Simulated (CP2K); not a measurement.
# CH3Br (bromomethane) at GFN2-xTB

Aim: the vertical ionisation energy of CH3Br (bromomethane) at GFN2-xTB, from 2 runs. 

The results are computed with CP2K 2026.2.

8 further runs of the same task are left out: 6 that didn't finish, 2 set aside as unsound or not needed.

**What is known from experiment.**

Bromomethane is a symmetric top of C₃ᵥ symmetry, in which a polar single bond along the threefold axis joins a methyl group to bromine. The values below are compiled ones from reference works, and serve as a guide rather than as a fine test of a calculation.

The length of the C–Br bond is given as 1.939 Å from spectroscopy [6], as 1.936 Å in an older literature value [7] and as 193 pm [5]. The rotational constant B, perpendicular to the axis, is 9568.19 MHz [12]; the ground-state B₀ of 0.319160 cm⁻¹ [1] is the same result in other units. Its size fits the isotopologue with ⁷⁹Br, whose mass is the one to use in a comparison.

The polarity of the bond shows in the gas-phase dipole moment, listed as 1.82 D [2], 1.822 D [3] and 1.81 D [4]. The mean polarisability is 5.51 × 10⁻²⁴ cm³, an older value [17].

Infrared spectroscopy of the gas gives all six fundamentals. The C–Br stretch ν₃ lies at 611 cm⁻¹, the methyl rock ν₆ at 953.8 cm⁻¹, and the symmetric and degenerate methyl deformations ν₂ and ν₅ at 1305.1 and 1443.1 cm⁻¹ [1]. The symmetric and degenerate C–H stretches, ν₁ and ν₄, are at 2972 and 3056.3 cm⁻¹ [1]. These are observed, anharmonic frequencies: harmonic ones would be higher, by roughly 4 % for the C–H stretches and by only 1 or 2 % for the C–Br stretch.

Breaking the C–Br bond to give CH₃ and Br takes 294 kJ/mol [5]. A static well depth computed without spin-orbit coupling should be larger, for two reasons. The molecule loses roughly 17 kJ/mol of zero-point energy on dissociation, and spin-orbit coupling lowers the free bromine atom by roughly 15 kJ/mol.

The standard enthalpy of formation of the gas is −35.5 kJ/mol in one reference work [10] and −35.4 kJ/mol in another [11]. An older compilation has −8.4 kcal/mol at 298 K, or about −35 kJ/mol, and −4.72 kcal/mol at 0 K [9]. The two temperatures thus differ by 3.7 kcal/mol, and a computed value has to be matched to the right one. By convention the standard state of bromine at 298 K is the liquid, not gaseous Br₂.

The lone pairs on bromine govern the remaining energies. The first ionisation potential is 10.54 eV, a literature value quoted in a reference work [16], and the proton affinity is 664.2 kJ/mol [8]. In the ultraviolet, the A–X absorption is a continuum with its maximum at 49000 cm⁻¹ [1]; this is the top of a broad band, not an adiabatic excitation energy.

Methyl proton shifts of 2.69 ppm [13], 2.7 ppm [14] and, relative to tetramethylsilane, 2.68 ppm [15] are also tabulated. They are probably solution values, and so are doubtful as data for the free molecule.

Sources

[1] a printed reference work, on electronic states and constants of methyl halide molecules
[2] a printed reference work, on dipole moments of bonds and organic groups
[3] a printed reference work, on permittivity and dipole moments of gases
[4] a printed reference work, on selected electric dipole moments of small molecules
[5] a printed reference work, on naming, properties and preparation of alkyl halides
[6] a printed reference work, on bond lengths and angles of small carbon compounds
[7] a printed reference work, on hydrolysis kinetics and structure of acyl halides
[8] a printed reference work, on gas-phase proton affinities of small molecules
[9] a printed reference work, on thermochemical properties of small carbon compounds
[10] a printed reference work, on standard thermodynamic properties of carbon compounds
[11] a printed reference work, on standard thermodynamic properties of chemical substances
[12] a printed reference work, on rotational energy levels of symmetric rotor molecules
[13] a printed reference work, on organic acidities, proton shifts and infrared bands
[14] a printed reference work, on proton NMR shifts, units and azeotrope tables
[15] a printed reference work, on proton NMR chemical shifts and substituent effects
[16] a printed reference work, on ion-molecule reactions of neopentane with additives
[17] a printed reference work, on dielectric and polar properties of organic molecules

This is context; the session makes no direct comparison.

**1. The structure to begin with**

CH3Br: 5 atoms, total charge 0, spin state singlet. SMILES: `CBr`. The coordinates come from a PBE0-D4/def2-TZVP relaxation.

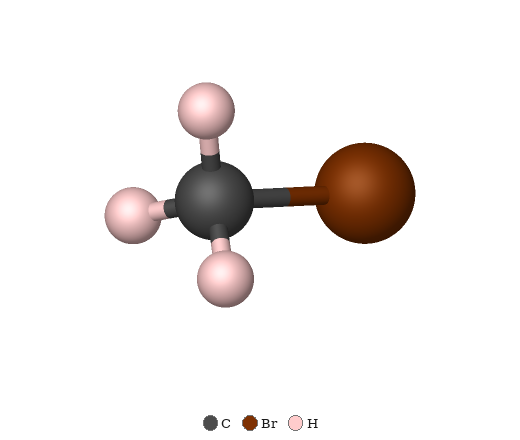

The structure, seen from a chosen angle (carbon dark grey, bromine brown, hydrogen pink).

**2. A single-point energy at GFN2-xTB**

Contents of run.inp:

```
&force_eval
 method QS
 &dft
  charge 0
  multiplicity 1
  ! Quickstep
  &qs
   method XTB
   eps_default 1.0E-10
   &xtb
    gfn_type TBLITE
    &tblite
     method GFN2
    &end tblite
    check_atomic_charges F
   &end xtb
  &end qs
  ! cluster boundary conditions
  &poisson
   periodic NONE
   poisson_solver ANALYTIC
  &end poisson
  ! self-consistent field
  &scf
   scf_guess ATOMIC
   eps_scf 1.0E-06
   max_scf 150
   added_mos 4
   &diagonalization
    algorithm STANDARD
   &end diagonalization
   &mixing
    method DIRECT_P_MIXING
    alpha 0.4
   &end mixing
   &smear ON
    method FERMI_DIRAC
    electronic_temperature [K] 300
   &end smear
  &end scf
  &print
   &moments
    periodic F
    reference COM
    max_moment 1
   &end moments
   &mo ON
    energies T
    occupation_numbers T
    ndigits 6
    &each
     qs_scf 0
    &end each
    add_last NUMERIC
   &end mo
   &hirshfeld OFF
   &end hirshfeld
  &end print
 &end dft
 ! atoms, cell and kinds
 &subsys
  ! vacuum box
  &cell
   abc [angstrom] 17.9 18.1 17.8
   periodic NONE
  &end cell
  &coord
   C      8.795650     9.268950     8.916000
   Br     9.903050     7.980950     7.994400
   H      9.418450    10.119050     9.178900
   H      8.395650     8.791250     9.805600
   H      7.996950     9.566550     8.243100
  &end coord
 &end subsys
&end force_eval

&global
 project_name run
 run_type ENERGY
 print_level MEDIUM
&end global
```

Command:

```console
$ OMP_NUM_THREADS=1 cp2k.psmp run.inp > run.out
```

Output:

```text
CP2K| version string:                                       CP2K version 2026.2
[...]
 GLOBAL| Method name                                                        CP2K
[...]
 GLOBAL| Run type                                                         ENERGY
[...]
                             - Atoms:                                          5
[...]
                             - Spherical basis functions:                     16
[...]
 Number of electrons:                                                         14
[...]
  *** SCF run converged in    10 steps ***
[...]
  Fermi energy:                                                -0.24813347743949
[...]
 TB_DIPOLE| Moment [Debye]         -1.14254812       1.32886226       0.95083218
 TB_DIPOLE| Derivative [a.u.]       0.00000000       0.00000000       0.00000000
[...]
 ENERGY| Total FORCE_EVAL ( QS ) energy [hartree]             -7.745497265165377
[...]
```

Wall time 0.26 s (1 thread of Arm Neoverse V1, shared host).

**3. The doublet cation, same level**

Contents of gas.inp:

```
&global
    project_name gas
    run_type ENERGY
    print_level MEDIUM
&end global
&force_eval
    method QS
    &dft
        charge 1
        multiplicity 2
        uks T
        &qs
            method XTB
            eps_default 1.0E-10
            &xtb
                gfn_type TBLITE
                &tblite
                    method GFN2
                &end tblite
                check_atomic_charges F
            &end xtb
        &end qs
        &poisson
            periodic NONE
            poisson_solver ANALYTIC
        &end poisson
        &scf
            scf_guess ATOMIC
            eps_scf 1.0E-06
            max_scf 150
            added_mos 4
            &diagonalization
                algorithm STANDARD
            &end diagonalization
            &mixing
                method DIRECT_P_MIXING
                alpha 0.4
            &end mixing
            &smear ON
                method FERMI_DIRAC
                electronic_temperature [K] 300
                fixed_magnetic_moment 1.0
            &end smear
        &end scf
        &print
            &moments
                periodic F
                reference COM
                max_moment 1
            &end moments
            &mo ON
                energies T
                occupation_numbers T
                ndigits 6
                &each
                    qs_scf 0
                &end each
                add_last NUMERIC
            &end mo
            &hirshfeld OFF
            &end hirshfeld
        &end print
    &end dft
    &subsys
        &cell
            abc 17.9 18.1 17.8
            periodic NONE
        &end cell
        &coord
            C      8.795650     9.268950     8.916000
            Br     9.903050     7.980950     7.994400
            H      9.418450    10.119050     9.178900
            H      8.395650     8.791250     9.805600
            H      7.996950     9.566550     8.243100
        &end coord
    &end subsys
&end force_eval
```

Command:

```console
$ OMP_NUM_THREADS=1 cp2k.psmp gas.inp > gas.out
```

Output:

```text
CP2K| version string:                                       CP2K version 2026.2
[...]
 GLOBAL| Method name                                                        CP2K
[...]
 GLOBAL| Run type                                                         ENERGY
[...]
                             - Atoms:                                          5
[...]
                             - Spherical basis functions:                     16
[...]
 Number of electrons:                                                          7
[...]
  *** SCF run converged in    21 steps ***
[...]
  Fermi energy:                                                -0.61876530880633
[...]
 TB_DIPOLE| Moment [Debye]         -2.98432117       3.47127772       2.48406843
 TB_DIPOLE| Derivative [a.u.]       0.00000000       0.00000000       0.00000000
[...]
 ENERGY| Total FORCE_EVAL ( QS ) energy [hartree]             -7.186871889825129
[...]
```

It took 0.3 s on 1 thread of Arm Neoverse V1, shared host.

**4. What came out**

At GFN2-xTB:

| quantity | value |
| --- | --- |
| singlet CH3Br: total energy | -7.74550 Eh |
| singlet CH3Br: dipole moment (from atomic charges alone) | 1.99 D |
| singlet CH3Br: HOMO energy | -11.15 eV |
| singlet CH3Br: LUMO energy | -5.84 eV |
| singlet CH3Br: HOMO–LUMO gap | 5.31 eV |
| doublet cation: total energy | -7.18687 Eh |
| doublet cation: HOMO energy (highest over α and β) | -19.27 eV |
| doublet cation: LUMO energy (lowest over α and β) | -19.27 eV |
| vertical ionisation energy (to the doublet cation) | 15.201 eV |

The vertical ionisation energy comes to 15.20 eV (351 kcal/mol). xTB total energies overstate such differences by several eV unless an empirical shift is taken off; none is applied here. The dipole (singlet CH3Br) comes from point charges on the atoms alone, without atomic dipoles, so it is partial.
